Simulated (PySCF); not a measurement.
**triplet InCl: levels of theory compared**

Wanted: a comparison of 6 runs (UHF/STO-3G, UHF/3-21G, U-wB97M-V/def2-TZVPPD, U-wB97X/def2-TZVPPD, UB2PLYP/def2-TZVPPD, USCS-MP2/def2-TZVPPD) of triplet InCl. Input form: a Python script.

The results are computed with PySCF 2.14.0.

1 further run of the same task is left out (set aside as unsound or not needed).

**What is known from experiment.**

These values, all taken from reference works, describe free InCl in the gas phase, not solid indium(I) chloride. In the ¹Σ ground state the bond length is 2.4012 Å [4]. Microwave spectroscopy gives Bₑ = 0.1090580 cm⁻¹ for ¹¹⁵In³⁵Cl in the X ¹Σ⁺ state [3], which corresponds to the same bond length. The harmonic wavenumber ωₑ of that state, from electronic band spectra, is 317.4 cm⁻¹ [3], to be compared with a computed harmonic value. In the excited A ³Π₀⁺ state the bond is shorter and stiffer: band spectra give rₑ = 2.333 Å, Bₑ = 0.1155 cm⁻¹ and ωₑ = 340.3 cm⁻¹ [3].

The dissociation energy D₀ of ¹¹⁵In³⁵Cl is given as 428 kJ/mol [1] and, from thermochemical data with spectroscopic evidence, as 4.44 eV [3], which is the same energy in other units. Another compilation gives 435 kJ/mol for the bond strength [2]. The difference of 7 kJ/mol is smaller than the effect of spin-orbit coupling, which lowers the separated atoms, chiefly indium, more than the molecule. A calculation that omits it overestimates the dissociation energy by roughly 20 kJ/mol (0.2 eV), before any other error.

The first ionisation energy is listed as 9.51 eV, a value that its source marks as less certain [6], while photoelectron spectroscopy gives a vertical value of 9.75 eV [3]. The latter is the one to set beside an energy difference computed at the geometry of the neutral molecule. In the ultraviolet, molecular absorption spectrometry uses a wavelength of 267.2 nm [5].

Microwave spectroscopy gives nuclear quadrupole coupling constants e²Qq of −657 MHz at indium and −13.7 MHz at chlorine [7]. A second compilation lists 657.48 MHz for ¹¹⁵In [8], which matches the microwave result in magnitude but not in sign, and is best read as a magnitude. The chlorine coupling is far weaker than in a free chlorine atom, as expected for a strongly ionic bond.

Sources

[1] a printed reference work, on Group 13 diatomic hydrides and halides
[2] a printed reference work, on melting points, boiling points and bond dissociation energies
[3] a printed reference work, on spectroscopic constants of diatomic indium halides
[4] a printed reference work, on bond properties of heteronuclear diatomic molecules
[5] a printed reference work, on molecular absorption spectrometry of diatomic metal halides
[6] a printed reference work, on gas-phase ionization energies and ion thermochemistry of chlorine compounds
[7] a printed reference work, on nuclear quadrupole coupling in group III compounds
[8] a printed reference work, on nuclear quadrupole resonance data for metal compounds

The runs below aren't set against these values.

## (1) Starting point

The species is InCl (2 atoms), meant as a triplet with charge 0. SMILES of the parent species: `[Cl][In]`. The coordinates come from a PBE0-D4/def2-TZVP relaxation. That shape belongs to the parent species and isn't relaxed for this state.

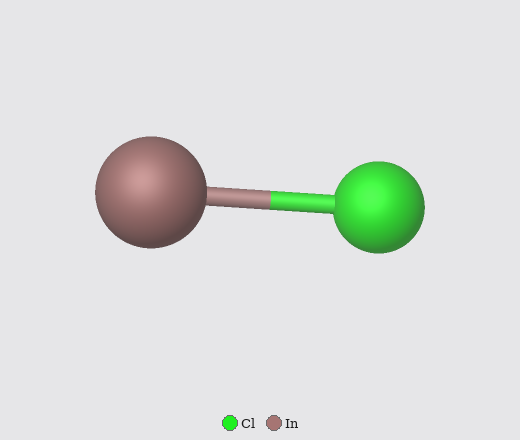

The structure, seen from a chosen angle (chlorine green, indium brown).

## (2) A single-point energy at UHF/STO-3G (run 1)

The input, calc.py:

```python
from pyscf import gto

mol = gto.M(
    atom='''
Cl     0.000000     0.000000    -0.026324
In     0.000000     0.000000     4.534568
''',
    basis='sto-3g',
    max_memory=1860,
    spin=2,
    verbose=3,
    unit='bohr',
)

mf = mol.UHF()
mf.conv_tol = 1e-10
mf.kernel()
if not mf.converged:
    mf = mf.newton().run(mf.mo_coeff, mf.mo_occ)

etot = mf.e_tot
print('E = %.10f Eh' % etot)
```

Launch:

```
$ OMP_NUM_THREADS=1 python calc.py
```

What it wrote:

```text
WARN: HOMO -0.243768670805266 >= LUMO -0.553311415845879

converged SCF energy = -6137.43623062529  <S^2> = 2.0016839  2S+1 = 3.0011224
E = -6137.4362306253 Eh
```

Wall time 0.68 s (1 thread of Arm Neoverse V2, shared host); peak memory 0.12 GiB.

## (3) The energy at UHF/3-21G (run 2)

The input, job.py:

```python
from pyscf import gto, scf

mol = gto.M(
    atom='Cl 0.000000 -0.000000 -0.013930; In -0.000000 0.000000 2.399590',
    max_memory=1860,
    charge=0,
    basis='3-21g',
    spin=2,
    verbose=3,
)

myscf = scf.UHF(mol)
myscf.conv_tol = 1e-10
myscf.kernel()
if not myscf.converged:
    myscf = myscf.newton().run(myscf.mo_coeff, myscf.mo_occ)

e_final = myscf.e_tot
print(f'total energy: {e_final:.8f} hartree')
```

Launch:

```
$ OMP_NUM_THREADS=1 python job.py
```

What it wrote:

```text
WARN: HOMO -0.00900686744056082 >= LUMO -0.292504084199502

converged SCF energy = -6172.03581665251  <S^2> = 2.0033248  2S+1 = 3.0022157
total energy: -6172.03581665 hartree
```

Run time: 0.63 s. Hardware: 1 thread of Arm Neoverse V2, shared host; peak memory 0.12 GiB.

Runs 3 to 5 aren't shown in full; the table further down has their settings and results.

## (4) The energy at USCS-MP2/def2-TZVPPD (core potential) (run 6)

The input, run.py:

```python
from pyscf import gto, mp

mol = gto.M(
    atom='''
Cl   0.000000   0.000000  -0.013930
In   0.000000   0.000000   2.399590
''',
    max_memory=1860,
    spin=2,
    verbose=4,
    basis='def2-tzvppd',
    ecp={'In': 'def2-svp'},
)

mf = mol.UHF()
mf.conv_tol = 1e-10
mf.kernel()
if not mf.converged:
    mf = mf.newton().run(mf.mo_coeff, mf.mo_occ)

pt = mp.MP2(mf, frozen=9).run()
e_tot = mf.e_tot + 1.2 * pt.e_corr_os + pt.e_corr_ss / 3
print('E(%s) = %.9f' % ('SCS-MP2', e_tot))
```

Launch:

```
$ OMP_NUM_THREADS=1 python run.py
```

What it wrote:

```text
PySCF version 2.14.0

[INPUT] num. atoms = 2
[INPUT] num. electrons = 38
[INPUT] charge = 0
[INPUT] spin (= nelec alpha-beta = 2S) = 2
[INPUT] symmetry False subgroup None
[INPUT] Mole.unit = angstrom
[INPUT] Symbol           X                Y                Z      unit          X                Y                Z       unit  Magmom
[INPUT]  1 Cl     0.000000000000   0.000000000000  -0.013930000000 AA    0.000000000000   0.000000000000  -0.026323884915 Bohr   0.0
[INPUT]  2 In     0.000000000000   0.000000000000   2.399590000000 AA    0.000000000000   0.000000000000   4.534567911245 Bohr   0.0

nuclear repulsion = 78.274165657811
number of shells = 35
number of NR pGTOs = 169
number of NR cGTOs = 107
basis = def2-tzvppd
ecp = {'In': 'def2-svp'}

[... 18 lines left out ...]
[... the frontier-level lines of each cycle are left out ...]
[... 3 lines left out ...]
[... 58 lines left out ...]
converged SCF energy = -648.717625837688  <S^2> = 2.0099746  2S+1 = 3.0066424
[... 1 line left out ...]
******** <class 'pyscf.mp.ump2.UMP2'> ********
nocc = (np.int64(11), np.int64(9)), nmo = (98, 98)
frozen orbitals 9
E(UMP2) = -649.136147421312  E_corr = -0.418521583623767
E(SCS-UMP2) = -649.102950036621  E_corr = -0.385324198933645
E_corr(same-spin) = -0.134886578555626
E_corr(oppo-spin) = -0.283635005068141
E(SCS-MP2) = -649.102950037
```

Run time: 4.8 s. Hardware: 1 thread of Arm Neoverse V2, shared host; peak memory 0.3 GiB.

## (5) The series

| run | level | core potential | integration grid | energy (Eh) | dipole moment (D) of the reference | HOMO energy (eV) | LUMO energy (eV) | wall time |
| --- | --- | --- | --- | --- | --- | --- | --- | --- |
| 1 | UHF/STO-3G | – | – | -6137.436231 | 5.27 | -3.16 | 3.21 | 0.68 s |
| 2 | UHF/3-21G | – | – | -6172.035817 | 4.84 | -6.39 | -1.60 | 0.63 s |
| 3 | U-wB97M-V/def2-TZVPPD (core potential) | def2-svp | 5 | -650.227454 | 2.46 | -5.98 | -3.71 | 58 s |
| 4 | U-wB97X/def2-TZVPPD (core potential) | def2-svp | 5 | -650.322720 | 2.33 | -5.88 | -4.00 | 28 s |
| 5 | UB2PLYP/def2-TZVPPD (core potential) | def2-svp | 5 | -649.960669 | 2.60 | -4.85 | -4.30 | 20 s |
| 6 | USCS-MP2/def2-TZVPPD (core potential) | def2-svp | – | -649.102950 | 3.20 | -6.51 | -1.65 | 4.8 s |

## (6) What came out

| quantity | value |
| --- | --- |
| run 6: total energy | -649.10295 Eh |
| run 6: dipole moment (Hartree–Fock density) | 3.20 D |
| run 6: HOMO energy (Hartree–Fock orbitals) (highest over α and β) | -6.51 eV |
| run 6: LUMO energy (Hartree–Fock orbitals) (lowest over α and β) | -1.65 eV |
| run 6: correlation energy (9 core orbitals frozen) | -385.3 mEh |
| run 6: ⟨S²⟩ of the reference determinant | 2.010 |

What this shows: Over runs 1, 2, 3, 4, 5 the dipole moment (its size) runs from 2.33 D (U-wB97X/def2-TZVPPD) to 5.27 D (UHF/STO-3G). The two ends differ in method and basis and core potential. Totals of different functionals can't be ranked against each other. Some runs of one species differ in core potentials or relativity; totals across that change don't compare. In run 1 the basis is minimal, so the values are rough. In runs 1, 2 relativity is left out where basis or elements ask for it. All runs together took 1.9 min, the longest 58 s.
